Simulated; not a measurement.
**SiHCl3 (trichlorosilane): B2PLYP/def2-SVPD**

What is the energy change on altering one bond length of SiHCl3 (trichlorosilane) at B2PLYP/def2-SVPD? 

The results are computed with an electronic-structure code.

44 further runs of the same task are left out: 2 that didn't finish, 42 set aside as unsound or not needed.

**Experimental background.**

Q: What are the ionisation energies?
A: Photoelectron spectroscopy gives compiled vertical values of 11.94 eV for the a₂ chlorine lone pair and 14.75 eV for the e Si–Cl σ orbital [1].

Q: What is known of the structure and charge distribution?
A: Reference works give an Si–Cl bond length of 2.02 Å, an old value [5], and a total dipole moment of 0.86 D [2].

Q: Where do the Si–H vibrations lie?
A: Older compiled values put the stretch at 2256 cm⁻¹ and the doubly degenerate bend at 802 cm⁻¹ [6]. Later gas-phase values for the bend are about 10 cm⁻¹ higher. The stretch is tabulated as ω_e but is an observed fundamental; anharmonicity places the harmonic wavenumber roughly 70–80 cm⁻¹ above it.

Q: How strong is the Si–H bond?
A: An older compiled dissociation energy is 91.3 kcal/mol at 298 K [4]; later determinations are higher. Zero-point energy, partly offset by the thermal terms, makes the purely electronic dissociation energy larger than the 298 K value by roughly 4 kcal/mol.

Q: How readily do radicals abstract the hydrogen?
A: Arrhenius fits to gas kinetics give compiled activation energies of 4.3 kcal/mol for CH₃, forming CH₄ and SiCl₃, and 6.0 kcal/mol for CF₃, forming CHF₃ and SiCl₃ [3]. These are temperature coefficients of the rate, not classical barrier heights.

Sources

[1] a printed reference work, on photoelectron ionization energies of small inorganic molecules
[2] a printed reference work, on dielectric and dipole properties of inorganic substances
[3] a printed reference work, on gas-phase hydrogen abstraction by radicals from silanes
[4] a printed reference work, on bond dissociation energies of polyatomic molecules
[5] a printed reference work, on covalent bond distances in inorganic molecules
[6] a printed reference work, on molecular constants of gaseous chlorine compounds

The runs below aren't set against these values.

### Step 1. The system as given

SiHCl3: 5 atoms, total charge 0, spin state singlet. As SMILES, `Cl[SiH](Cl)Cl`. The shape is that of a PBE0-D4/def2-TZVP optimisation.

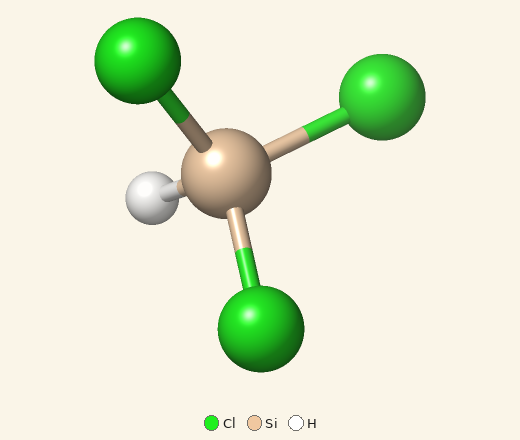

Viewed from a chosen angle; chlorine green, silicon light orange, hydrogen white.

### Step 2. The energy at B2PLYP/def2-SVPD

Contents of molecule.yaml:

```yaml
crystal:
  periodic: [false, false, false]
  atoms:
    - {symbol: Cl, position_ang: [1.690930, -0.571430, 0.891880]}
    - {symbol: Si, position_ang: [-0.081300, -0.012690, 0.075440]}
    - {symbol: Cl, position_ang: [0.017700, 1.933700, -0.491290]}
    - {symbol: Cl, position_ang: [-0.476020, -1.170520, -1.544190]}
    - {symbol: H, position_ang: [-1.151310, -0.179060, 1.068150]}
basis:
  gaussian:
    orbitals: def2-SVPD
hamiltonian:
  xc: {name: B2PLYP}
correlation:
  frozen_orbitals: {Cl: 5, H: 0, Si: 5}
accuracy: high
output:
  orbitals: {seedname: orbitals}
```

The run is started by

```
$ dft run molecule.yaml --threads 1 --pin off --max-ram 3480MiB --events-out events.jsonl --progress --plain --runs-dir runs
```

The program printed:

```text
Warning: RAYON_NUM_THREADS=1 ignored (pool sized by the plan → 1); use --threads N
Functional definition: B2PLYP
  name "B2PLYP"
  parameter a = 0.53
  parameter c = 0.27
  exchange = (1 - a)*b88_x + a*exact_x
  correlation = (1 - c)*lyp_c + c*(mp2_os + mp2_ss)
2081 factors; integrals over basis functions are off by at most 3.4e-9 eV
mean field evaluation 1: about -45431.2324 eV, gradient 1.7e1 eV
mean field evaluation 2: about -45431.4502 eV, gradient 1.8e1 eV
mean field evaluation 4: about -45432.3196 eV, gradient 1.4e0 eV
mean field evaluation 8: about -45432.3320 eV, gradient 1.2e-2 eV
mean field evaluation 16: about -45432.3320 eV, gradient 9.8e-7 eV
mean field -45432.33198135 eV, -1669.6074051740 hartree, gradient 2.1e-8 eV, S^2 0.000000; 0 other end points of the search recorded, 0 dependent functions left out
20 core orbitals not correlated: weight in the atoms' cores, before any rotation towards them, 1.000 or more for the frozen orbitals, at most 0.000 for the correlated occupied ones
reference -45432.33200347 eV, -1669.6074059869 hartree; 13, 13 occupied and 80, 80 virtual orbitals, 2081 factors
second order -17.72594536 eV of doubles, -0.00000000 eV of singles
Total energy: -45437.11800872 eV, -1669.7832884356 hartree
```

It took 9.3 s on 1 thread of Intel Xeon 6975P-C (Granite Rapids), shared host; peak memory 0.44 GiB.

### Step 3. The distorted shape at the same level

Contents of job.yaml:

```yaml
crystal:
  periodic: [false, false, false]
  atoms:
    - {symbol: Cl, position_ang: [1.611732, -2.128501, 1.345252]}
    - {symbol: Si, position_ang: [-0.160498, -1.569761, 0.528812]}
    - {symbol: Cl, position_ang: [0.017700, 1.933700, -0.491290]}
    - {symbol: Cl, position_ang: [-0.555218, -2.727591, -1.090818]}
    - {symbol: H, position_ang: [-1.230508, -1.736131, 1.521522]}
basis:
  gaussian:
    orbitals: def2-SVPD
correlation:
  frozen_orbitals: {Cl: 5, H: 0, Si: 5}
output:
  orbitals: {seedname: orbitals}
hamiltonian:
  xc: {name: B2PLYP}
accuracy: high
```

The run is started by

```
$ dft run job.yaml --threads 1 --pin off --max-ram 3480MiB --events-out events.jsonl --progress --plain --runs-dir runs
```

The program printed, cut to the lines that bear on the results:

```text
Warning: RAYON_NUM_THREADS=1 ignored (pool sized by the plan → 1); use --threads N
[... 2 set-up lines as earlier in the session ...]
[...]
2076 factors; integrals over basis functions are off by at most 3.7e-9 eV
[...]
mean field -45428.16916824 eV, -1669.4544246138 hartree, gradient 6.6e-8 eV, S^2 0.000000; 0 other end points of the search recorded, 0 dependent functions left out; unrestricted orbitals would lower it
20 core orbitals not correlated: weight in the atoms' cores, before any rotation towards them, 1.000 or more for the frozen orbitals, at most 0.000 for the correlated occupied ones
reference -45428.16919234 eV, -1669.4544254994 hartree; 13, 13 occupied and 80, 80 virtual orbitals, 2076 factors
second order -18.87009398 eV of doubles, -0.00000000 eV of singles
Total energy: -45433.26411771 eV, -1669.6416605534 hartree
```

It took 10 s on 1 thread of Intel Xeon 6975P-C (Granite Rapids), shared host; peak memory 0.52 GiB.

### Step 4. What came out

Level: B2PLYP/def2-SVPD, 20 core orbitals frozen.

| quantity | value |
| --- | --- |
| first shape: total energy | -1669.78329 Eh |
| first shape: HOMO energy (SCF part's orbitals) | -10.68 eV |
| first shape: LUMO energy (SCF part's orbitals) | 0.82 eV |
| first shape: HOMO–LUMO gap (SCF part's orbitals) | 11.49 eV |
| distorted shape: total energy | -1669.64166 Eh |
| distorted shape: HOMO energy (SCF part's orbitals) | -8.50 eV |
| distorted shape: LUMO energy (SCF part's orbitals) | -4.38 eV |
| distorted shape: HOMO–LUMO gap (SCF part's orbitals) | 4.12 eV |
| energy change with the Si2–Cl3 bond stretched from 2.030 to 3.653 Å | 3.854 eV |

In words: With the Si2–Cl3 bond stretched from 2.030 to 3.653 Å the energy rises by 3.85 eV (89 kcal/mol). The first shape isn't relaxed at this level, so the change isn't measured from a minimum. A restricted reference can't describe the breaking bond well at this length. The restricted solution (distorted shape) is unstable to spin breaking: an unrestricted one lies lower.
